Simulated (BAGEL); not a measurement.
# BBr3 (boron tribromide) at HF/3-21G (density fitting with cc-pvqz-jkfit)

What is the energy change on altering one bond length of BBr3 (boron tribromide) at HF/3-21G (density fitting with cc-pvqz-jkfit)? 

The results are computed with BAGEL 1.2.2.

2 further runs of the same task are left out: 1 that didn't finish, 1 set aside as unsound or not needed. Runs told in other sessions of the task aren't counted.

**What is known from experiment.**

The ionisation energies given here for four of the valence orbitals were measured by ultraviolet photoelectron spectroscopy of the gas and are taken from a reference compilation. The first ionisation, from 1a₂′, has an adiabatic energy of 10.51 ± 0.02 eV and a vertical energy of 10.65 ± 0.02 eV [1]. For 3e′ the corresponding values are 11.13 ± 0.03 and 11.36 ± 0.03 eV, for 1a₂″ 12.89 ± 0.04 and 13.18 ± 0.01 eV, and for 2a₁′ 16.63 ± 0.05 and 16.74 ± 0.01 eV [1]. Among these four, the gap between adiabatic and vertical energies is widest for 1a₂″, at 0.29 eV, and narrowest for 2a₁′, at 0.11 eV. Vertical energies correspond to a cation held at the geometry of the neutral molecule, adiabatic ones to a relaxed cation.

Gas electron diffraction gives a B–Br bond length of 1.893 Å, as compiled in a reference work [5]. Another compilation lists 1.87 ± 0.02 Å for the gas [4], an older value that lies slightly below the usual 1.89 Å. The diffraction distance is averaged over vibrations, which makes it longer than the equilibrium distance by several thousandths of an ångström.

Compiled thermochemical data give a standard molar enthalpy of formation of −205.6 kJ/mol for the gas [3]. An older compiled value, −44.6 kcal/mol at 25 °C [2], is less negative by about 19 kJ/mol and is out of line with the modern figure of about −49 kcal/mol. For a calculation that reaches this quantity through atomisation energies, spin–orbit coupling in the free bromine atoms matters more than that difference: leaving it out makes the formation enthalpy too negative by roughly 44 kJ/mol for the three atoms.

Sources

[1] a printed reference work, on ultraviolet photoelectron ionization energies of small molecules
[2] a printed reference work, on standard heats of formation of inorganic compounds
[3] a printed reference work, on standard thermodynamic data of inorganic and organic substances
[4] a printed reference work, on bond lengths and angles of inorganic molecules
[5] a printed reference work, on gas-phase structures of small inorganic molecules

This is context; the session makes no direct comparison.

## Step 1: The system as given

BBr3 has 4 atoms, charge 0, and is taken as a singlet. SMILES: `BrB(Br)Br`. The shape is that of a PBE0-D4/def2-TZVP optimisation.

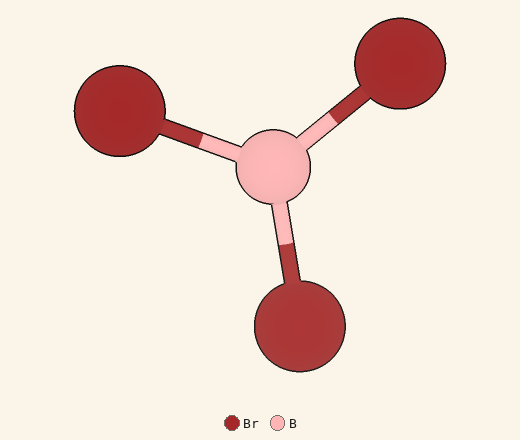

The structure, seen from a chosen angle (bromine red, boron pink).

## Step 2: A single-point energy at HF/3-21G (density fitting with cc-pvqz-jkfit)

Input file calc.json:

```json
{ "bagel" : [

{
  "title" : "molecule",
  "basis" : "3-21g",
  "df_basis" : "cc-pvqz-jkfit",
  "angstrom" : true,
  "geometry" : [
    { "atom" : "Br", "xyz" : [      -1.541210,      -0.941020,       0.579090 ] },
    { "atom" : "B", "xyz" : [       0.000010,       0.000000,       0.000000 ] },
    { "atom" : "Br", "xyz" : [       1.704030,      -0.448850,       0.700740 ] },
    { "atom" : "Br", "xyz" : [      -0.162830,       1.389870,      -1.279830 ] }
  ]
},

{
  "title" : "hf"
},

{
  "title" : "print",
  "file" : "orbitals.molden",
  "orbitals" : true
}

]}
```

The run is started by

```sh
$ BAGEL_NUM_THREADS=1 BAGEL calc.json > calc.out
```

Standard output:

```text
* using 1 threads per process

  ===============================================================
  ===============================================================

  *** Geometry ***

  { "atom" : "Br", "xyz" : [     -2.912465,     -1.778270,      1.094322 ] },
  { "atom" : "B", "xyz" : [      0.000019,      0.000000,      0.000000 ] },
  { "atom" : "Br", "xyz" : [      3.220150,     -0.848204,      1.324207 ] },
  { "atom" : "Br", "xyz" : [     -0.307704,      2.626474,     -2.418528 ] },

  Number of auxiliary basis functions:      760

  Since a DF basis is specified, we compute 2- and 3-index integrals:
    o Being stored without compression. Storage requirement is 0.034 GB

  Number of basis functions:       75
  Number of electrons      :      110

    * METHOD: MOLECULE                             0.64

  *** RHF ***

  === Nuclear Repulsion ===
   738.5731828618

      * DIIS with orbital gradients will be used.

  === RHF iteration (3-21g) ===
      0      -7704.68603279          0.00931456           0.36
      1      -7704.74446134          0.00547453           0.36
      2      -7704.76469095          0.00057626           0.35
      3      -7704.76517948          0.00004328           0.34
      4      -7704.76518334          0.00001312           0.34
      5      -7704.76518372          0.00000316           0.34
      6      -7704.76518374          0.00000043           0.34
      7      -7704.76518374          0.00000007           0.34
      8      -7704.76518374          0.00000002           0.34
      9      -7704.76518374          0.00000001           0.34
    * SCF iteration converged.

    * Permanent dipole moment:
           (   -0.000029,     0.000002,    -0.000005) a.u.

    * METHOD: HF                                   3.89

    * METHOD: PRINT                                0.01

  ===============================================================
```

Wall time 4.8 s (1 thread of Arm Neoverse V2, shared host); peak memory 0.21 GiB.

## Step 3: The distorted shape at the same level

Input file input.json:

```json
{ "bagel": [

{
  "title": "molecule",
  "basis": "3-21g",
  "df_basis": "cc-pvqz-jkfit",
  "angstrom": "true",
  "geometry": [
    { "atom": "Br", "xyz": [   -3.390661,   -2.070236,    1.273993 ] },
    { "atom": "B", "xyz": [    0.000010,    0.000000,    0.000000 ] },
    { "atom": "Br", "xyz": [    1.704030,   -0.448850,    0.700740 ] },
    { "atom": "Br", "xyz": [   -0.162830,    1.389870,   -1.279830 ] }
  ]
},
{ "title": "hf" },
{ "title": "print", "file": "orbitals.molden", "orbitals": "true" }

]}
```

The run is started by

```sh
$ BAGEL_NUM_THREADS=1 BAGEL input.json > input.out
```

Standard output:

```text
* using 1 threads per process

  ===============================================================
  ===============================================================

  *** Geometry ***

  { "atom" : "Br", "xyz" : [     -6.407421,     -3.912179,      2.407498 ] },
  { "atom" : "B", "xyz" : [      0.000019,      0.000000,      0.000000 ] },
  { "atom" : "Br", "xyz" : [      3.220150,     -0.848204,      1.324207 ] },
  { "atom" : "Br", "xyz" : [     -0.307704,      2.626474,     -2.418528 ] },

  Number of auxiliary basis functions:      760

  Since a DF basis is specified, we compute 2- and 3-index integrals:
    o Being stored without compression. Storage requirement is 0.034 GB

  Number of basis functions:       75
  Number of electrons      :      110

    * METHOD: MOLECULE                             0.63

  *** RHF ***

  === Nuclear Repulsion ===
   558.3324694654

      * DIIS with orbital gradients will be used.

  === RHF iteration (3-21g) ===
      0      -7704.37207929          0.01117507           0.36
      1      -7701.31018498          0.03030873           0.35
      2      -7704.47152568          0.00535976           0.35
      3      -7704.51854509          0.00290786           0.35
      4      -7704.54249559          0.00133291           0.35
      5      -7704.55340274          0.00124903           0.35
      6      -7704.55482178          0.00041938           0.35
      7      -7704.55550671          0.00018101           0.35
      8      -7704.55558339          0.00002389           0.35
      9      -7704.55558480          0.00000333           0.34
     10      -7704.55558482          0.00000068           0.34
     11      -7704.55558483          0.00000028           0.35
     12      -7704.55558483          0.00000007           0.35
     13      -7704.55558483          0.00000001           0.35
     14      -7704.55558483          0.00000000           0.35
    * SCF iteration converged.

    * Permanent dipole moment:
           (   -3.042642,    -1.857731,     1.143217) a.u.

    * METHOD: HF                                   5.67

    * METHOD: PRINT                                0.01

  ===============================================================
```

It took 6.6 s on 1 thread of Arm Neoverse V2, shared host; peak memory 0.2 GiB.

## Step 4: Outcome

At HF/3-21G (density fitting with cc-pvqz-jkfit):

| quantity | value |
| --- | --- |
| first shape: total energy | -7704.76518 Eh |
| first shape: dipole moment | 0.00 D |
| first shape: HOMO energy | -11.08 eV |
| first shape: LUMO energy | 1.48 eV |
| first shape: HOMO–LUMO gap | 12.56 eV |
| distorted shape: total energy | -7704.55558 Eh |
| distorted shape: dipole moment | 9.52 D |
| distorted shape: HOMO energy | -7.76 eV |
| distorted shape: LUMO energy | -2.96 eV |
| distorted shape: HOMO–LUMO gap | 4.80 eV |
| energy change with the Br1–B2 bond stretched from 1.896 to 4.172 Å | 5.703 eV |

**Reading.** With the Br1–B2 bond stretched from 1.896 to 4.172 Å the energy rises by 5.70 eV (132 kcal/mol). The first shape isn't relaxed at this level, so the change isn't measured from a minimum. A restricted reference can't describe the breaking bond well at this length.
